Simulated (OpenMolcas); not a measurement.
# S2O (Disulfur monoxide): a chain of runs

Wanted: the energy (UHF/STO-3G), then a single-point energy (CASSCF(4,4)/STO-3G), then a single-point energy (CASPT2(4,4)/STO-3G), then a single-point energy (SC-NEVPT2(4,4)/STO-3G), then a single-point energy (MRCI(4,4)/STO-3G) of S2O (Disulfur monoxide). 

Program for the calculation: OpenMolcas 26.06.

6 further runs of the same task are left out: 6 that didn't finish.

**What is known from experiment.**

The species is the bent gas-phase molecule with the atom order S–S–O; all the values are compiled ones from reference works. Its geometry comes from infrared and microwave spectroscopy and is given under several definitions of structure, which treat zero-point vibration differently and so need not coincide. The S–O distance is 1.45621 ± 0.00013 Å as the equilibrium value r_e, 1.4554 ± 0.0003 Å in the mass-dependent structure r_m^ρ, 1.4586 ± 0.0019 Å in the substitution structure r_s and 1.457 ± 0.015 Å in the effective structure r_0 [4]. These span about 0.003 Å, and the gap of 0.0008 Å between r_e and r_m^ρ exceeds their combined uncertainties. For comparison with a computed energy minimum, r_e is the appropriate S–O distance, since the other three are not defined at the minimum. The S–S distance is 1.8840 ± 0.0002 Å (r_m^ρ), 1.8852 ± 0.0022 Å (r_s) and 1.887 ± 0.012 Å (r_0) [4], three values that agree within their uncertainties. Of these, r_m^ρ is designed to approximate the equilibrium distance most closely, but the S–O results show that it can depart from r_e by more than its quoted error. The S–S–O angle depends little on the definition: it is 117.876 ± 0.004° at equilibrium, 117.89 ± 0.01° for r_m^ρ, 117.91 ± 0.17° for r_s and 118.01 ± 0.43° for r_0 [4], while another compilation gives an r_0 angle of 118° [3].

The rotational constants from rotational spectroscopy, in the A-reduction, are A = 41915.44 MHz, B = 5059.1 MHz and C = 4507.16 MHz [6]. A second compilation lists A₀ = 1.398 cm⁻¹, B₀ = 0.169 cm⁻¹ and C₀ = 0.150 cm⁻¹ for the ground vibrational level [3], and the two sets agree after conversion of units, to the digits given. With B and C close together and A much larger, the molecule is a near-prolate asymmetric top. The total electric dipole moment is 1.47 D [5]. The first ionisation energy of the SSO isomer is 10.584 ± 0.005 eV [2]. The enthalpy of formation of the ideal gas from the elements at 0 K is −12.75 ± 0.25 kcal/mol [1]. This enthalpy includes the molecule's zero-point energy, roughly 3 kcal/mol, which has to be added to a static electronic energy, with the corresponding terms for the elements, before the two are compared.

Sources

[1] a printed reference work, on enthalpies of formation of small gas molecules
[2] a printed reference work, on ionisation energies of gas-phase atoms and small molecules
[3] a printed reference work, on rotational constants and geometry of small molecules
[4] a printed reference work, on Structures of small inorganic molecules from spectroscopy
[5] a printed reference work, on electric dipole moments of small molecules
[6] a printed reference work, on rotational and centrifugal distortion constants of asymmetric rotors

This is context; the session makes no direct comparison.

## (1) The molecule

S2O: 3 atoms, total charge 0, spin state singlet. As SMILES, `O=S=S`. The O1–S2 distance was set to 2.173 Å, away from the relaxed value.

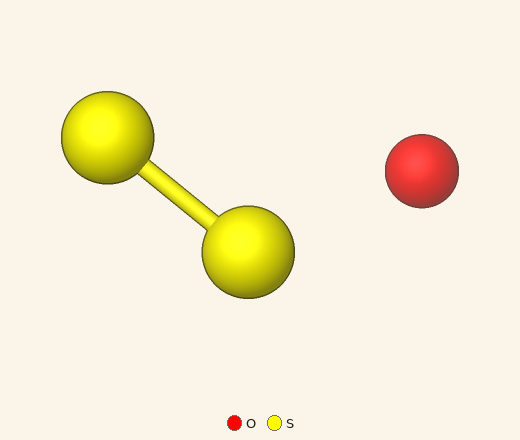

Viewed from a chosen angle; oxygen red, sulfur yellow.

## (2) A single-point energy at UHF/STO-3G (run 1)

step1.input

```
&GATEWAY
 BASLIB=$CurrDir
 COORD
 3
 angstrom
 O        0.367320       1.898513       0.645031
 S        0.559470      -0.210460       0.159300
 S       -0.990830      -0.985060      -0.642420
 BASIS=STO-3G
 GROUP=NoSym

&SEWARD

&SCF
 UHF
 SCRAMBLE=0.25
 PRORBITALS=1 1
```

The basis set STO-3G is read from a file made from the Basis Set Exchange's data (not shown).

Command:

```bash
$ export MOLCAS_MEM=1860
$ pymolcas step1.input > step1.log
```

The program printed, shortened:

```text
--- Start Module: gateway ---
[...]
--- Stop Module: gateway /rc=_RC_ALL_IS_WELL_ ---
--- Start Module: seward ---
[...]
      Basis functions           23
--- Stop Module: seward /rc=_RC_ALL_IS_WELL_ ---
--- Start Module: scf ---
[...]
       Convergence after  60 Iterations
[...]
::    Total SCF energy                               -860.1244710654
[...]
      Total spin, S                                     0.9347999617
[...]
      Total electronic charge=   40.000000
      Total            charge=   -0.000000
[...]
      Dipole Moment (debye):
      Origin of the operator (angstrom)=   -0.0990   -0.0983   -0.0642
                   X= -9.2669E-02               Y= -1.3171E-01               Z= -7.0583E-02           Total=  1.7584E-01
      Quadrupole Moment (debye*angstrom):
[...]
--- Stop Module: scf /rc=_RC_ALL_IS_WELL_ ---
[...]
```

It took 2.9 s on 1 thread of Arm Neoverse V1, shared host; peak memory 0.37 GiB.

## (3) The energy at CASSCF(4,4)/STO-3G (run 2)

step2.inp

```
&GATEWAY
  BasLib=$CurrDir
  Coord
  3
  angstrom
  O        0.367320       1.898513       0.645031
  S        0.559470      -0.210460       0.159300
  S       -0.990830      -0.985060      -0.642420
  Basis=STO-3G
  Group=NoSym

&SEWARD

&RASSCF
  FileOrb=$CurrDir/step1.UnaOrb
  Spin=1
  Nactel=4 0 0
  Inactive=18
  Ras2=4
  OrbListing=Nothing
  OrbAppear=Compact
```

The basis set STO-3G is read from a file made from the Basis Set Exchange's data (not shown).

Command:

```bash
$ export MOLCAS_MEM=1860
$ pymolcas step2.inp > step2.log
```

The program printed, shortened:

```text
--- Start Module: gateway ---
[...]
--- Stop Module: gateway /rc=_RC_ALL_IS_WELL_ ---
--- Start Module: seward ---
[...]
      Basis functions           23
--- Stop Module: seward /rc=_RC_ALL_IS_WELL_ ---
--- Start Module: rasscf ---
[...]
      Number of active orbitals                  4
[...]
      Spin quantum number                      0.0
[...]
      Active orbitals                            4
[...]
      Number of CSFs                            20
[...]
      Number of root(s) required                 1
[...]
      Convergence after 16 iterations
[...]
      printout of CI-coefficients larger than  0.05 for root  1
      energy=    -860.144276
      conf/sym  1111     Coeff  Weight
             1  2200   0.66643 0.44413
             6  2020  -0.57704 0.33297
            10  udud   0.25307 0.06404
            14  0202  -0.27852 0.07757
            15  uudd  -0.12010 0.01442
            20  0022   0.25834 0.06674
      Natural orbitals and occupation numbers for root  1
      sym 1:   1.632775   1.121970   0.878022   0.367233
      ************************************************************************************************************************
      *                                                    Final results                                                     *
[...]
::    RASSCF root number  1 Total energy:   -860.14427614
[...]
      Total electronic charge=   40.000000
      Total            charge=   -0.000000
[...]
      Dipole Moment (debye):
      Origin of the operator (angstrom)=   -0.0990   -0.0983   -0.0642
                   X= -1.0985E-01               Y= -1.2453E-01               Z= -7.5332E-02           Total=  1.8234E-01
      Quadrupole Moment (debye*angstrom):
[...]
--- Stop Module: rasscf /rc=_RC_ALL_IS_WELL_ ---
[...]
```

Run time: 1.9 s. Hardware: 1 thread of Arm Neoverse V1, shared host; peak memory 0.37 GiB.

(Part 1 of 2 ends here.)
